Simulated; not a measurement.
# Li2 (lithium dimer): a chain of runs, part 1 of 2

Wanted: a series of 80 runs (HF/STO-3G, UHF/STO-3G, HF/3-21G, UHF/3-21G, HF/6-31G*, UHF/6-31G*, B3LYP/6-31G*, UB3LYP/6-31G*, and more) of Li2. 

The results are computed with an electronic-structure code.

**Experimental background.**

Li₂ (dilithium), free molecule: measured properties

In its X ¹Σg⁺ ground state, gas-phase Li₂ is held together by a single long, weak σ bond formed mainly from the two 2s electrons, and the values that follow, all from reference works, describe that bond and the response of its electrons.

The equilibrium bond length is given as 2.673 Å [10], 2.672 Å [7] and 2.67 Å [9], from spectroscopy. The rotational constant Bₑ is 0.6726 cm⁻¹ [10] or 0.672 cm⁻¹ [9], and a further work gives B as 0.67 cm⁻¹ [11]. Taken with the bond length, these constants correspond to ⁷Li₂; for ⁶Li₂ the same bond length would give a Bₑ about 17% larger.

The harmonic stretching wavenumber is 351.4 cm⁻¹ [9] or, rounded, 351 cm⁻¹ [8]. The 351.3 cm⁻¹ given for the Li–Li stretch [7] is also the harmonic constant, not the observed fundamental, and matches these. The harmonic constant is the one to set beside a calculated harmonic frequency, with the mass of ⁷Li used for both atoms.

The weakness of the bond shows in its dissociation energy. Spectroscopic data give D₀, counted from the ground vibrational level, as 8342 cm⁻¹ [5], or about 100 kJ/mol. Another compiled value is 101.0 ± 1.2 kJ/mol [6], and a third, 105 kJ/mol [4], is somewhat above the usual D₀. For comparison with calculation, D₀ is the best defined of the three, but it already includes the zero-point energy: the depth of the potential well, Dₑ, is larger by about 2 kJ/mol.

Removing one electron from the dimer takes 5.1127 ± 0.0003 eV [2], in agreement with a compiled 5.11 eV [1]. A lower figure of 4.96 eV [3] is an old value, about 0.15 eV below the other two, and is not a sound reference.

The diffuse bonding electrons also make the molecule highly polarizable. The average static dipole polarizability is 34 × 10⁻²⁴ cm³ [12], an older value, to be compared with one third of the trace of the calculated tensor.

Sources

[1] a printed reference work, on ionic radii, ionisation potentials and electron affinities
[2] a printed reference work, on gas-phase ionization energies and ion heats of formation
[3] a printed reference work, on Hartree-Fock wave functions of diatomic molecules
[4] a printed reference work, on bond dissociation and ionization energies of small molecules
[5] a printed reference work, on spectroscopic constants of ground-state diatomic molecules
[6] a printed reference work, on dissociation energies of small intermetallic molecules
[7] a printed reference work, on molecular spectroscopy data for small molecules
[8] a printed reference work, on vibrational spectra of diatomic molecules
[9] a printed reference work, on molecular orbitals and spectroscopic parameters of dimers
[10] a printed reference work, on spectroscopic constants of diatomic molecules
[11] a printed reference work, on rotational energy levels and spectroscopy of linear molecules
[12] a printed reference work, on average electric dipole polarizabilities of molecules

This is context; the session makes no direct comparison.

**1. Starting point**

The species is Li2 (2 atoms), meant as a singlet with charge 0. As SMILES, `[Li][Li]`. Geometry: the measured bond length. The run starts from this shape.

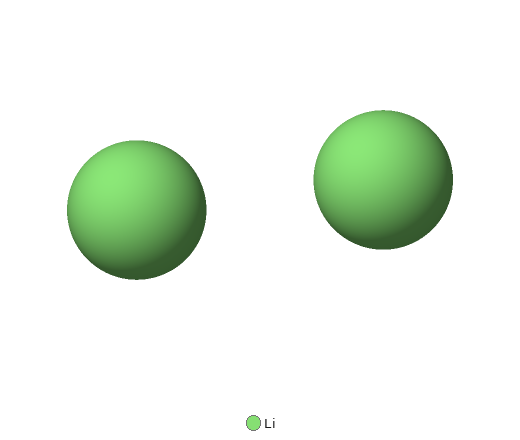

Viewed from a chosen angle; lithium green.

**2. A structure relaxation at HF/STO-3G (run 1)**

run.yaml

```yaml
crystal:
  periodic: [false, false, false]
  atoms:
    - symbol: Li
      position_ang: [0.000000, 0.000000, 0.000000]
    - symbol: Li
      position_ang: [0.000000, 0.000000, 2.672900]
basis:
  gaussian:
    orbitals: STO-3G
hamiltonian:
  xc: hf
relax:
  f_tol: 0.002
output: {orbitals: {seedname: orbitals}}
```

Run with:

```console
$ dft run run.yaml --threads 1 --pin off --max-ram 3480MiB --events-out events.jsonl --progress --plain --runs-dir runs
```

The log of the run (excerpt; [...] marks lines left out):

```text
Warning: RAYON_NUM_THREADS=1 ignored (pool sized by the plan → 1); use --threads N
[...]
Functional definition: HF
  name "HF"
[...]
133 factors; integrals over basis functions are off by at most 3.2e-4 eV
[...]
mean field -398.34000450 eV, -14.6387251610 hartree, gradient 1.1e-5 eV, S^2 0.000000; 0 other end points of the search recorded, 0 dependent functions left out
[...]
reference -398.34000450 eV, -14.6387251610 hartree; 3, 3 occupied and 7, 7 virtual orbitals, 133 factors
relax step   1: F+E_penalty+E_count = -398.34000450 eV  Δ(F+E_penalty+E_count) = +0.000e0 eV  max|allowed force component| = 5.189e-2 eV/Å  Δτ_max = 0.0000 Å  (19 SCF iters, accepted)
[...]
relax step   2: F+E_penalty+E_count = -398.34059989 eV  Δ(F+E_penalty+E_count) = -5.954e-4 eV  max|allowed force component| = 6.883e-3 eV/Å  Δτ_max = 0.0102 Å  (16 SCF iters, accepted)
[...]
relax step   3: F+E_penalty+E_count = -398.34061081 eV  Δ(F+E_penalty+E_count) = -1.091e-5 eV  max|allowed force component| = 1.379e-4 eV/Å  Δτ_max = 0.0016 Å  (11 SCF iters, accepted)
133 factors; integrals over basis functions are off by at most 3.2e-4 eV
mean field -398.34061081 eV, -14.6387474422 hartree, gradient 4.7e-6 eV, S^2 0.000000; 1 other end points of the search recorded, 0 dependent functions left out
[...]
reference -398.34061081 eV, -14.6387474422 hartree; 3, 3 occupied and 7, 7 virtual orbitals, 133 factors
Total energy: -398.34061081 eV, -14.6387474422 hartree
Atom 0 at    -0.000000    -0.000000    -0.011731 Å, force     0.000000     0.000000    -0.000138 eV/Å
Atom 1 at     0.000000     0.000000     2.684631 Å, force     0.000000    -0.000000     0.000138 eV/Å
Dipole moment:     0.000000    -0.000000    -0.000000 e Å
```

It took 0.16 s on 1 thread of Arm Neoverse V1, shared host.

Steps, from the record of the run:

| step | energy from the first frame kept (eV) | largest force (eV/Å) |
| --- | --- | --- |
| 1 | 0.0000 | 0.0519 |
| 2 | -0.0006 | 0.0069 |
| 3 | -0.0006 | 0.0001 |

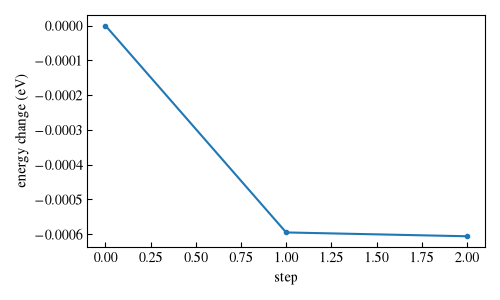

Energy along the run.

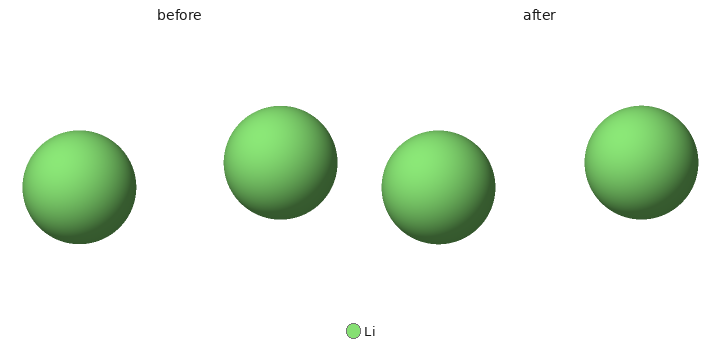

Before and after, at one scale.

After the run. Bond lengths: Li1–Li2 2.696 Å.

**3. The harmonic vibrations at HF/STO-3G (run 2)**

in.yaml

```yaml
basis:
  gaussian:
    orbitals: STO-3G
crystal:
  periodic: [false, false, false]
  atoms:
    - {symbol: Li, position_ang: [-0.000000, -0.000000, -0.011731]}
    - {symbol: Li, position_ang: [0.000000, 0.000000, 2.684631]}
hamiltonian:
  xc: hf
phonons:
  temperatures: {t_min: 298.15, t_max: 298.15, t_step: 1}
```

Run with:

```console
$ dft run in.yaml --threads 1 --pin off --max-ram 3480MiB --events-out events.jsonl --progress --plain --runs-dir runs
```

The log of the run (excerpt; [...] marks lines left out):

```text
Warning: RAYON_NUM_THREADS=1 ignored (pool sized by the plan → 1); use --threads N
Functional definition: HF
  name "HF"
[...]
133 factors; integrals over basis functions are off by at most 3.2e-4 eV
[...]
mean field -398.34061081 eV, -14.6387474422 hartree, gradient 1.1e-5 eV, S^2 0.000000; 0 other end points of the search recorded, 0 dependent functions left out
[...]
reference -398.34061081 eV, -14.6387474422 hartree; 3, 3 occupied and 7, 7 virtual orbitals, 133 factors
[...]
133 factors; integrals over basis functions are off by at most 3.2e-4 eV
mean field -398.34061081 eV, -14.6387474422 hartree, gradient 5.8e-8 eV, S^2 0.000000; 0 other end points of the search recorded, 0 dependent functions left out
[...]
reference -398.34061081 eV, -14.6387474422 hartree; 3, 3 occupied and 7, 7 virtual orbitals, 133 factors
[...]
133 factors; integrals over basis functions are off by at most 3.2e-4 eV
[...]
133 factors; integrals over basis functions are off by at most 3.2e-4 eV
[...]
mean field -398.34060370 eV, -14.6387471809 hartree, gradient 1.5e-7 eV, S^2 0.000000; 0 other end points of the search recorded, 0 dependent functions left out
[...]
reference -398.34060370 eV, -14.6387471809 hartree; 3, 3 occupied and 7, 7 virtual orbitals, 133 factors
[...]
133 factors; integrals over basis functions are off by at most 3.2e-4 eV
mean field -398.34060441 eV, -14.6387472071 hartree, gradient 1.8e-7 eV, S^2 0.000000; 0 other end points of the search recorded, 0 dependent functions left out
[...]
reference -398.34060441 eV, -14.6387472071 hartree; 3, 3 occupied and 7, 7 virtual orbitals, 133 factors
Total energy: -398.34061081 eV, -14.6387474422 hartree
Atom 0 at    -0.000000    -0.000000    -0.011731 Å, force    -0.000000     0.000000    -0.000138 eV/Å
Atom 1 at     0.000000     0.000000     2.684631 Å, force     0.000000    -0.000000     0.000138 eV/Å
Dipole moment:    -0.000000    -0.000000    -0.000000 e Å
Vibrations: 411.59 cm⁻¹, zero-point energy 0.025515 eV
```

It took 0.24 s on 1 thread of Arm Neoverse V1, shared host.

Runs 3 to 83 aren't shown in full; the table further down has their settings and results.

**4. The doublet cation: a geometry optimisation at UMP2/cc-pVTZ (run 84)**

in.yaml

```yaml
crystal:
  periodic: [false, false, false]
  atoms:
    - {symbol: Li, position_ang: [-0.000000, -0.000000, -0.022641]}
    - {symbol: Li, position_ang: [0.000000, 0.000000, 2.695541]}
basis:
  gaussian:
    orbitals: cc-pVTZ
total_charge: 1
magnetization:
  spin_polarized: true
  initial_magnetization: 1
correlation:
  method: mp2
relax: {}
```

Run with:

```console
$ dft run in.yaml --threads 1 --pin off --max-ram 3480MiB --events-out events.jsonl --progress --plain --runs-dir runs
```

The log of the run (excerpt; [...] marks lines left out):

```text
Warning: RAYON_NUM_THREADS=1 ignored (pool sized by the plan → 1); use --threads N
[...]
Functional definition: HF
  name "HF"
[...]
372 factors; integrals over basis functions are off by at most 4.9e-4 eV
[...]
mean field -400.34561295 eV, -14.7124299119 hartree, gradient 5.2e-6 eV, S^2 0.750012; 0 other end points of the search recorded, 0 dependent functions left out
reference -400.34561295 eV, -14.7124299119 hartree; 3, 2 occupied and 57, 58 virtual orbitals, 372 factors
second order -0.63504326 eV of doubles, -0.00000000 eV of singles
[...]
relax step   1: F+E_penalty+E_count = -400.98065621 eV  Δ(F+E_penalty+E_count) = +0.000e0 eV  max|allowed force component| = 4.938e-1 eV/Å  Δτ_max = 0.0000 Å  (25 SCF iters, accepted)
[...]
relax step   4: F+E_penalty+E_count = -401.06509114 eV  Δ(F+E_penalty+E_count) = -9.831e-4 eV  max|allowed force component| = 2.974e-2 eV/Å  Δτ_max = 0.0465 Å  (23 SCF iters, accepted)
[...]
relax step   5: F+E_penalty+E_count = -401.06561813 eV  Δ(F+E_penalty+E_count) = -5.270e-4 eV  max|allowed force component| = 1.617e-3 eV/Å  Δτ_max = 0.0167 Å  (18 SCF iters, accepted)
[...]
372 factors; integrals over basis functions are off by at most 4.2e-4 eV
[...]
mean field -400.44322971 eV, -14.7160172618 hartree, gradient 1.6e-6 eV, S^2 0.750008; 1 other end points of the search recorded, 0 dependent functions left out
reference -400.44322971 eV, -14.7160172618 hartree; 3, 2 occupied and 57, 58 virtual orbitals, 372 factors
second order -0.62238841 eV of doubles, -0.00000000 eV of singles
[...]
Total energy: -401.06561813 eV, -14.7388896141 hartree
Atom 0 at     0.000000     0.000000    -0.218181 Å, force    -0.000000     0.000000     0.001617 eV/Å
Atom 1 at    -0.000000    -0.000000     2.891081 Å, force     0.000000    -0.000000    -0.001617 eV/Å
Dipole moment:     0.000000     0.000000     0.000000 e Å
Checks for a lower state left out: cluster_reference
```

It took 2.2 s on 1 thread of Arm Neoverse V1, shared host; peak memory 0.099 GiB.

Steps, from the record of the run:

| step | energy from the first frame kept (eV) | largest force (eV/Å) |
| --- | --- | --- |
| 1 | 0.0000 | 0.4938 |
| 2 | -0.0661 | 0.2053 |
| 3 | -0.0835 | 0.0533 |
| 4 | -0.0844 | 0.0297 |
| 5 | -0.0850 | 0.0016 |

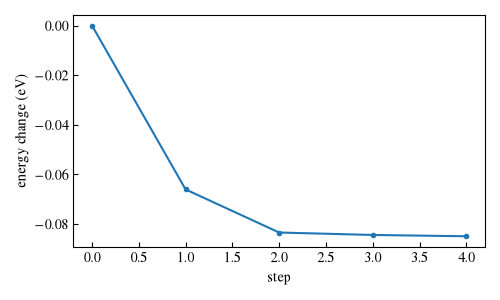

Energy along the run.

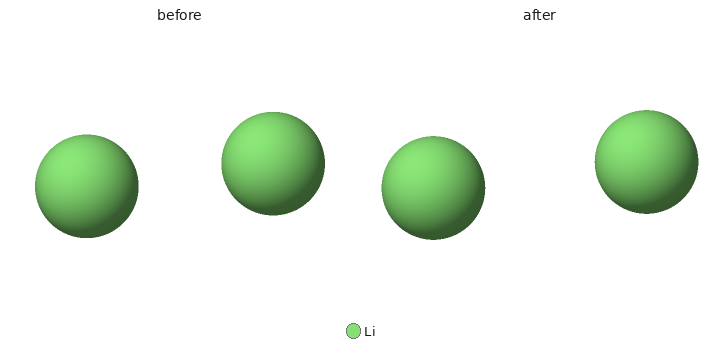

Before and after, at one scale.

After the run. Bond lengths: Li1–Li2 3.109 Å.

Runs 85 to 87 aren't shown in full; the table further down has their settings and results.

(Continued in part 2 of 2.)
